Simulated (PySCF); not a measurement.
# CS (carbon monosulfide) at CCSDTQ/STO-6G

Aim: the energy change on altering one bond length of CS (carbon monosulfide) at CCSDTQ/STO-6G, from 2 runs. 

Program for the calculation: PySCF 2.14.0.

21 further runs of the same task are left out: 10 that didn't finish, 11 set aside as unsound or not needed.

**Experimental background.**

Carbon monosulfide is a diatomic molecule, described here in the gas phase. The values are compiled ones from reference works.

The equilibrium distance between carbon and sulfur is given as 1.53 Å [5], and a second compilation puts the bond length at 1.5349 Å [7], which rounds to the same figure. The rotational constant of the vibrational ground state, B₀, is 0.817085 cm⁻¹ [9]. Zero-point vibration makes B₀ smaller, by roughly 0.4 %, than the constant Bₑ that follows from a calculated equilibrium bond length.

The electric dipole moment is listed as 1.958 D [4] and as 1.98 D [5], a difference of about 0.02 D.

For the first ionisation energy, one compilation gives 11.33 ± 0.01 eV [1] and another 11.71 eV [2]. The higher figure is an old one and lies well above the usual value of about 11.3 eV, so the lower is to be preferred. Electron spectroscopy gives a vertical ionisation energy of 11.4 eV for the outermost valence shell [3]; this refers to ionisation at the geometry of the neutral molecule, and is to be compared with a calculation in which the ion is not allowed to relax. The electron affinity is small, at 0.21 eV [6] or 0.20 eV [2].

The energy needed to break the molecule into its atoms is listed as 173.6 ± 3.5 kcal/mol [7], an old value; more recent work places it slightly lower. The proton affinity, which measures the energy released when the gaseous molecule takes up a proton, is 791.5 kJ/mol [8].

Sources

[1] a printed reference work, on ionization potentials of gas-phase molecules
[2] a printed reference work, on absolute electronegativity and hardness of atoms and ligands
[3] a printed reference work, on molecular photoionization in astrophysics and aeronomy
[4] a printed reference work, on electric dipole moments of small molecules
[5] a printed reference work, on bond lengths and dipole moments of small molecules
[6] a printed reference work, on molecular dipole moments, polarizabilities and electron affinities
[7] a printed reference work, on bond lengths and energies of heteronuclear diatomics
[8] a printed reference work, on gas-phase proton affinities of small molecules
[9] a printed reference work, on infrared, rotational and Raman spectroscopy of small molecules

This is context; the session makes no direct comparison.

**1. The molecule**

The species is CS (2 atoms), meant as a singlet with charge 0. SMILES: `[C-]#[S+]`. Geometry: the measured bond length.

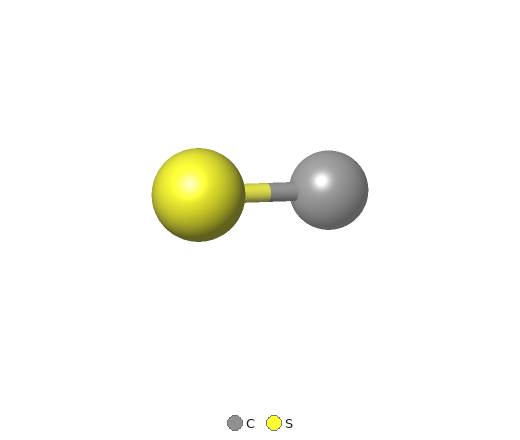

Viewed from a chosen angle; carbon grey, sulfur yellow.

**2. The energy at CCSDTQ/STO-6G**

geometry.xyz reads:

```xyz
2

C      0.000000     0.000000     0.000000
S      0.000000     0.000000     1.534941
```

job.py reads:

```python
# carbon monosulfide
from pyscf import gto, scf, cc

mol = gto.Mole()
mol.atom = 'geometry.xyz'
mol.spin = 0
mol.max_memory = 1860
mol.basis = 'sto-6g'
mol.verbose = 3
mol.charge = 0
mol.build()

hf = scf.RHF(mol)
hf.conv_tol = 1e-10
hf.kernel()
if not hf.converged:
    hf = hf.newton().run(hf.mo_coeff, hf.mo_occ)

mycc = cc.CCSDTQ(hf, frozen=6)
mycc.kernel()
e_final = mycc.e_tot
print('E(%s) = %.9f' % ('CCSDTQ', e_final))
```

Run with:

```bash
$ OMP_NUM_THREADS=1 python job.py
```

The program printed:

```text
converged SCF energy = -433.834621183563
_make_eris_incore_RCCSDTQ

WARN: A large `blksize` is being used, which may cause large memory consumption
      for storing contraction intermediates. If memory is sufficient, consider using
      `pyscf.cc.rccsdtq_highm.RCCSDTQ` instead.

RCCSDTQ converged
E(RCCSDTQ) = -433.9689212178986   E_corr = -0.1343000343355817
E_corr(same-spin) = -0.026551649133477
E_corr(oppo-spin) = -0.107748385202105
E(CCSDTQ) = -433.968921218
```

It took 2.1 s on 1 thread of Arm Neoverse V1, shared host; peak memory 0.1 GiB.

**3. The distorted shape at the same level**

job.py reads:

```python
from pyscf import gto, cc

mol = gto.Mole()
mol.atom = [
    ('C', (0.000000, 0.000000, -0.306959)),
    ('S', (0.000000, 0.000000, 1.534941)),
]
mol.basis = 'sto-6g'
mol.verbose = 4
mol.charge = 0
mol.max_memory = 1860
mol.build()

mf = mol.RHF()
mf.conv_tol = 1e-10
mf.kernel()
if not mf.converged:
    mf = mf.newton().run(mf.mo_coeff, mf.mo_occ)

mycc = cc.CCSDTQ(mf, frozen=6)
mycc.kernel()
energy = mycc.e_tot
print('Final energy', energy)
```

Run with:

```bash
$ OMP_NUM_THREADS=1 python job.py
```

The program printed:

```text
PySCF version 2.14.0

[INPUT] num. atoms = 2
[INPUT] num. electrons = 22
[INPUT] charge = 0
[INPUT] spin (= nelec alpha-beta = 2S) = 0
[INPUT] symmetry False subgroup None
[INPUT] Mole.unit = angstrom
[INPUT] Symbol           X                Y                Z      unit          X                Y                Z       unit  Magmom
[INPUT]  1 C      0.000000000000   0.000000000000  -0.306959000000 AA    0.000000000000   0.000000000000  -0.580068441470 Bohr   0.0
[INPUT]  2 S      0.000000000000   0.000000000000   1.534941000000 AA    0.000000000000   0.000000000000   2.900618107366 Bohr   0.0

nuclear repulsion = 27.5807656486889
number of shells = 8
number of NR pGTOs = 84
number of NR cGTOs = 14
basis = sto-6g
ecp = {}

******** <class 'pyscf.scf.hf.RHF'> ********
method = RHF
initial guess = minao
damping factor = 0
level_shift factor = 0
DIIS = <class 'pyscf.scf.diis.CDIIS'>
diis_start_cycle = 1
diis_space = 8
diis_damp = 0
SCF conv_tol = 1e-10
SCF conv_tol_grad = None
SCF max_cycles = 50
direct_scf = True
direct_scf_tol = 1e-13
Set gradient conv threshold to 1e-05
Initial guess from minao.
init E= -433.18717909894
  HOMO = -0.23481041934157  LUMO = 0.0645279467932826  gap/eV = 8.14541
cycle= 1 E= -433.555015889131  delta_E= -0.368  |g|= 0.629  |ddm|= 2.02
  HOMO = -0.230528438123304  LUMO = 0.0930592193762104  gap/eV = 8.80527
cycle= 2 E= -432.916790896559  delta_E= 0.638  |g|= 1.59  |ddm|= 2.55
  HOMO = -0.236689718383029  LUMO = 0.157904309557509  gap/eV = 10.73745
cycle= 3 E= -433.736758652257  delta_E= -0.82  |g|= 0.0622  |ddm|= 1.64
  HOMO = -0.270853540269835  LUMO = 0.196191955185431  gap/eV = 12.70896
cycle= 4 E= -433.739618037977  delta_E= -0.00286  |g|= 0.0331  |ddm|= 0.167
  HOMO = -0.268482755302148  LUMO = 0.192886880301383  gap/eV = 12.55451
cycle= 5 E= -433.740007618006  delta_E= -0.00039  |g|= 0.0267  |ddm|= 0.0381
  HOMO = -0.262652962219031  LUMO = 0.186681846578941  gap/eV = 12.22702
cycle= 6 E= -433.740598529611  delta_E= -0.000591  |g|= 0.00321  |ddm|= 0.123
  HOMO = -0.262689846921962  LUMO = 0.186944805050884  gap/eV = 12.23518
cycle= 7 E= -433.740602338039  delta_E= -3.81e-06  |g|= 0.000238  |ddm|= 0.00495
  HOMO = -0.262585806839971  LUMO = 0.186826779222454  gap/eV = 12.22914
cycle= 8 E= -433.740602422094  delta_E= -8.41e-08  |g|= 3.46e-05  |ddm|= 0.00152
  HOMO = -0.262583712794862  LUMO = 0.186824760637182  gap/eV = 12.22903
cycle= 9 E= -433.740602422539  delta_E= -4.46e-10  |g|= 2.65e-06  |ddm|= 4.74e-05
  HOMO = -0.262583356809551  LUMO = 0.186824181311399  gap/eV = 12.22900
cycle= 10 E= -433.740602422543  delta_E= -3.52e-12  |g|= 3.44e-08  |ddm|= 8.83e-06
  HOMO = -0.26258336572419  LUMO = 0.186824199381016  gap/eV = 12.22900
Extra cycle  E= -433.740602422543  delta_E= -2.27e-13  |g|= 2.04e-08  |ddm|= 8.4e-08
converged SCF energy = -433.740602422543

******** <class 'pyscf.cc.rccsdtq.RCCSDTQ'> ********
RCCSDTQ nocc = 5, nmo = 8
Allocating only the i<=j<=k<=l part of the T4 amplitude in memory
frozen orbitals 6
max_cycle = 50
conv_tol = 1e-07
conv_tol_normt = 1e-06
diis with the T4 amplitude
diis_space = 6
diis_start_cycle = 0
diis_start_energy_diff = 1e+09
einsum_backend: numpy
_make_eris_incore_RCCSDTQ
blksize  4

WARN: A large `blksize` is being used, which may cause large memory consumption
      for storing contraction intermediates. If memory is sufficient, consider using
      `pyscf.cc.rccsdtq_highm.RCCSDTQ` instead.

Approximate memory usage estimate
    T4 memory                44.3 KB
    R4 memory                44.3 KB
    Symmetrized T4 memory    44.3 KB
    ERIs memory              32.0 KB
    T1-ERIs memory           32.0 KB
    Intermediates memory     31.6 KB
    Block workspace           324 KB
    T4 einsum buffer          324 KB
Total estimated memory        877 KB
Init t2, MP2 energy = -433.905833348163  E_corr(MP2) -0.165230925620
Init E_corr(RCCSDTQ) = -0.165230925620046
cycle =  1  E_corr(RCCSDTQ) = -0.112589682300  dE =  5.264124331989e-02  norm(d tamps) = 2.82109266e-01
cycle =  2  E_corr(RCCSDTQ) = -0.217436497879  dE = -1.048468155785e-01  norm(d tamps) = 3.46301025e-01
cycle =  3  E_corr(RCCSDTQ) = -0.171755838518  dE =  4.568065936083e-02  norm(d tamps) = 4.43785512e-01
cycle =  4  E_corr(RCCSDTQ) = -0.177883024919  dE = -6.127186401416e-03  norm(d tamps) = 3.16056411e-02
cycle =  5  E_corr(RCCSDTQ) = -0.179113682771  dE = -1.230657851929e-03  norm(d tamps) = 2.78705544e-02
cycle =  6  E_corr(RCCSDTQ) = -0.180144063327  dE = -1.030380555493e-03  norm(d tamps) = 1.80249128e-02
cycle =  7  E_corr(RCCSDTQ) = -0.181435342000  dE = -1.291278673215e-03  norm(d tamps) = 7.01811721e-03
cycle =  8  E_corr(RCCSDTQ) = -0.180961394279  dE =  4.739477213573e-04  norm(d tamps) = 3.02087193e-03
cycle =  9  E_corr(RCCSDTQ) = -0.181011539552  dE = -5.014527309627e-05  norm(d tamps) = 9.60069922e-04
cycle = 10  E_corr(RCCSDTQ) = -0.181046296936  dE = -3.475738459274e-05  norm(d tamps) = 3.70357147e-04
cycle = 11  E_corr(RCCSDTQ) = -0.181050742631  dE = -4.445694688687e-06  norm(d tamps) = 2.13386538e-04
cycle = 12  E_corr(RCCSDTQ) = -0.181056164122  dE = -5.421491551943e-06  norm(d tamps) = 1.11328484e-04
cycle = 13  E_corr(RCCSDTQ) = -0.181061351967  dE = -5.187844952820e-06  norm(d tamps) = 7.99992403e-05
cycle = 14  E_corr(RCCSDTQ) = -0.181058697041  dE =  2.654926316820e-06  norm(d tamps) = 3.97826053e-05
cycle = 15  E_corr(RCCSDTQ) = -0.181063441600  dE = -4.744559311098e-06  norm(d tamps) = 3.42503908e-05
cycle = 16  E_corr(RCCSDTQ) = -0.181063388926  dE =  5.267435726486e-08  norm(d tamps) = 1.55376871e-05
cycle = 17  E_corr(RCCSDTQ) = -0.181064360741  dE = -9.718152260696e-07  norm(d tamps) = 9.04854408e-06
cycle = 18  E_corr(RCCSDTQ) = -0.181064542596  dE = -1.818548516774e-07  norm(d tamps) = 2.76582158e-06
cycle = 19  E_corr(RCCSDTQ) = -0.181064835167  dE = -2.925711416191e-07  norm(d tamps) = 1.90036880e-06
cycle = 20  E_corr(RCCSDTQ) = -0.181064825481  dE =  9.686494467642e-09  norm(d tamps) = 4.43254004e-07
RCCSDTQ converged
E(RCCSDTQ) = -433.9216672480241   E_corr = -0.1810648254807832
E_corr(same-spin) = -0.0357258668443462
E_corr(oppo-spin) = -0.145338958636437
Final energy -433.92166724802405
```

Wall time 2.8 s (1 thread of Arm Neoverse V1, shared host); peak memory 0.12 GiB.

**4. Outcome**

Level: CCSDTQ/STO-6G, 6 core orbitals frozen.

| quantity | value |
| --- | --- |
| first shape: total energy | -433.96892 Eh |
| first shape: dipole moment (Hartree–Fock density) | 0.97 D |
| first shape: HOMO energy (Hartree–Fock orbitals) | -9.33 eV |
| first shape: LUMO energy (Hartree–Fock orbitals) | 6.74 eV |
| first shape: HOMO–LUMO gap (Hartree–Fock orbitals) | 16.08 eV |
| first shape: correlation energy (6 core orbitals frozen) | -134.3 mEh |
| first shape: T1 diagnostic | 0.023 |
| distorted shape: total energy | -433.92167 Eh |
| distorted shape: dipole moment (Hartree–Fock density) | 0.39 D |
| distorted shape: HOMO energy (Hartree–Fock orbitals) | -7.15 eV |
| distorted shape: LUMO energy (Hartree–Fock orbitals) | 5.08 eV |
| distorted shape: HOMO–LUMO gap (Hartree–Fock orbitals) | 12.23 eV |
| distorted shape: correlation energy (6 core orbitals frozen) | -181.1 mEh |
| distorted shape: T1 diagnostic | 0.059 |
| energy change with the C1–S2 bond stretched from 1.535 to 1.842 Å | 1.286 eV |

With the C1–S2 bond stretched from 1.535 to 1.842 Å the energy rises by 1.29 eV (30 kcal/mol). The first shape isn't relaxed at this level, so the change isn't measured from a minimum. The minimal basis adds a large error of its own.
